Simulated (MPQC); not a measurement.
# SiH3Br (SMILES [SiH3]Br) at MP2/def2-TZVP

What is the energy change on altering one bond length of SiH3Br at MP2/def2-TZVP? 

The calculation is run with MPQC 2.3.1.

4 further runs of the same task are left out: 2 that didn't finish, 2 set aside as unsound or not needed.

**Experimental background.**

All values here refer to gaseous SiH₃Br and are taken from reference compilations.

Microwave spectroscopy gives the Si–Br bond length. One compilation lists 2.210 Å [4]; another lists 2.209 Å [3], an old value that is labelled as an equilibrium length but is probably an effective one. An effective length includes zero-point motion and would normally exceed the minimum-energy distance by a few thousandths of an ångström, more than the difference between the two entries.

Four of the molecule's six fundamentals, all from vibrational spectroscopy, are given here. The two Si–H stretches nearly coincide, with the symmetric ν₁ (a₁) at 2200 cm⁻¹ and the degenerate ν₄ (e) at 2196 cm⁻¹ [2]. The symmetric SiH₃ deformation ν₂ (a₁) lies at 930 cm⁻¹, and the Si–Br stretch ν₃ (a₁) at 430 cm⁻¹ [2]. These are observed transitions, not harmonic frequencies. Anharmonicity matters most for the Si–H stretches, whose harmonic wavenumbers lie higher by roughly 80 cm⁻¹, far more than the separation of ν₁ and ν₄.

Gas-phase measurement of the electric dipole moment gives a total of 1.33 ± 0.03 D [1].

Photoelectron spectroscopy of the gas gives a Si 2p binding energy of 108.0 eV [5], quoted as one energy for the 2p level as a whole.

Sources

[1] a printed reference work, on gas-phase electric dipole moments of inorganic molecules
[2] a printed reference work, on vibrational frequencies of small polyatomic molecules
[3] a printed reference work, on microwave rotational spectra and molecular bond lengths
[4] a printed reference work, on gas-phase molecular structures of inorganic molecules
[5] a printed reference work, on core-level binding energies from photoelectron spectroscopy

The runs below aren't set against these values.

**1. The system as given**

SiH3Br has 5 atoms, charge 0, and is taken as a singlet. SMILES: `[SiH3]Br`. Geometry: relaxed at PBE0-D4/def2-TZVP.

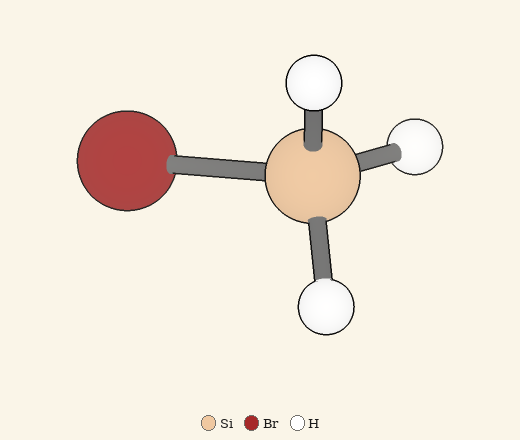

The structure, seen from a chosen angle (silicon light orange, bromine red, hydrogen white).

**2. A single-point energy at MP2/def2-TZVP**

Contents of job.in:

```
% BrH3Si
molecule<Molecule>: (
   symmetry = c1
   unit = bohr
   { atoms geometry } = {
      Si [ -0.27858343 0.10601364 -0.08167396 ]
      Br [ 3.50170030 -1.33250258 1.02659372 ]
      H  [ -2.01170795 -0.19874250 2.09353309 ]
      H  [ -1.18211818 -1.38205120 -2.27196103 ]
      H  [ -0.02930965 2.80730154 -0.76649181 ]
   }
)
basis<GaussianBasisSet>: (
   name = "def2-TZVP"
   molecule = $:molecule
   basisdir = "."
   puream = yes
)
mpqc: (
   checkpoint = no
   savestate = no
   restart = no
   do_energy = yes
   do_gradient = no
   optimize = no
   mole<MBPT2>: (
      molecule = $:molecule
      basis = $:basis
      memory = 1000000000
      method = mp
      nfzc = 14
      reference<CLHF>: (
         molecule = $:molecule
         basis = $:basis
         total_charge = 0
         memory = 1000000000
         print_evals = yes
         maxiter = 120
         value_accuracy = 1e-08
         guess_wavefunction<CLHF>: (
            molecule = $:molecule
            total_charge = 0
            memory = 1000000000
            value_accuracy = 1e-3
            basis<GaussianBasisSet>: (
               name = "STO-3G"
               molecule = $:molecule
            )
         )
      )
   )
)
```

The basis set def2-TZVP is read from a file made from the Basis Set Exchange's data (not shown).

On the command line:

```sh
$ mpqc job.in > job.out
```

The log of the run (excerpt; [...] marks lines left out):

```text
MPQC: Massively Parallel Quantum Chemistry
[...]
      CLSCF::init: total charge = 0
[...]
      nbasis = 30
[...]
      iter     1 energy = -2831.7472944001 delta = 5.12434e-01
[...]
  LUMO is    27   A =   0.104469
  total scf energy = -2863.1488716200
[...]
  MP2 correlation energy [au]:         -0.395571234134
  MP2 energy [au]:                   -2863.544442854119
Value of the MolecularEnergy: -2863.5444428541
[...]
        symmetry = c1
[...]
```

It took 45 s on 1 thread of Arm Neoverse N1, shared host; peak memory 0.51 GiB.

**3. The distorted shape**

Contents of job.in:

```
molecule<Molecule>: (
    symmetry = c1
    unit = angstrom
    { atoms geometry } = {
        Si [ -0.003994       0.292314       0.304465 ]
        Br [ 1.996446      -0.468916       0.890935 ]
        H  [ -0.921124       0.131044       1.455535 ]
        H  [ -0.625550      -0.731350      -1.202270 ]
        H  [ 0.127916       1.721774      -0.057925 ]
    }
)
basis<GaussianBasisSet>: (
    name = "def2-TZVP"
    molecule = $:molecule
    basisdir = "."
    puream = yes
)
mpqc: (
    checkpoint = no
    savestate = no
    restart = no
    do_energy = yes
    do_gradient = no
    optimize = no
    mole<MBPT2>: (
        molecule = $:molecule
        basis = $:basis
        memory = 1000000000
        method = mp
        nfzc = 14
        reference<CLHF>: (
            molecule = $:molecule
            basis = $:basis
            total_charge = 0
            memory = 1000000000
            print_evals = yes
            maxiter = 120
            value_accuracy = 1e-08
            guess_wavefunction<CLHF>: (
                molecule = $:molecule
                total_charge = 0
                memory = 1000000000
                value_accuracy = 1e-3
                basis<GaussianBasisSet>: (
                    name = "3-21G"
                    molecule = $:molecule
                )
            )
        )
    )
)
```

The basis set def2-TZVP is read from a file made from the Basis Set Exchange's data (not shown).

On the command line:

```sh
$ mpqc job.in > job.out
```

The log of the run (excerpt; [...] marks lines left out):

```text
MPQC: Massively Parallel Quantum Chemistry
[...]
      CLSCF::init: total charge = 0
[...]
      nbasis = 42
[...]
      iter     1 energy = -2847.7430009137 delta = 4.72250e-01
[...]
  LUMO is    27   A =   0.094845
  total scf energy = -2863.1060335318
[...]
  MP2 correlation energy [au]:         -0.397937424441
  MP2 energy [au]:                   -2863.503970956223
Value of the MolecularEnergy: -2863.5039709562
[...]
        symmetry = c1
[...]
```

Run time: 46 s. Hardware: 1 thread of Arm Neoverse N1, shared host; peak memory 0.5 GiB.

**4. Results**

At MP2/def2-TZVP, 14 core orbitals frozen:

```
                                                          quantity           value
                                         first shape: total energy  -2863.54444 Eh
                  first shape: HOMO energy (Hartree–Fock orbitals)       -11.42 eV
                  first shape: LUMO energy (Hartree–Fock orbitals)         2.84 eV
                first shape: HOMO–LUMO gap (Hartree–Fock orbitals)        14.26 eV
         first shape: correlation energy (14 core orbitals frozen)      -395.6 mEh
                                     distorted shape: total energy  -2863.50397 Eh
              distorted shape: HOMO energy (Hartree–Fock orbitals)       -11.08 eV
              distorted shape: LUMO energy (Hartree–Fock orbitals)         2.58 eV
            distorted shape: HOMO–LUMO gap (Hartree–Fock orbitals)        13.66 eV
     distorted shape: correlation energy (14 core orbitals frozen)      -397.9 mEh
energy change with the Si1–H4 bond stretched from 1.481 to 1.925 Å        1.101 eV
```

With the Si1–H4 bond stretched from 1.481 to 1.925 Å the energy rises by 1.10 eV (25 kcal/mol). The first shape isn't relaxed at this level, so the change isn't measured from a minimum.
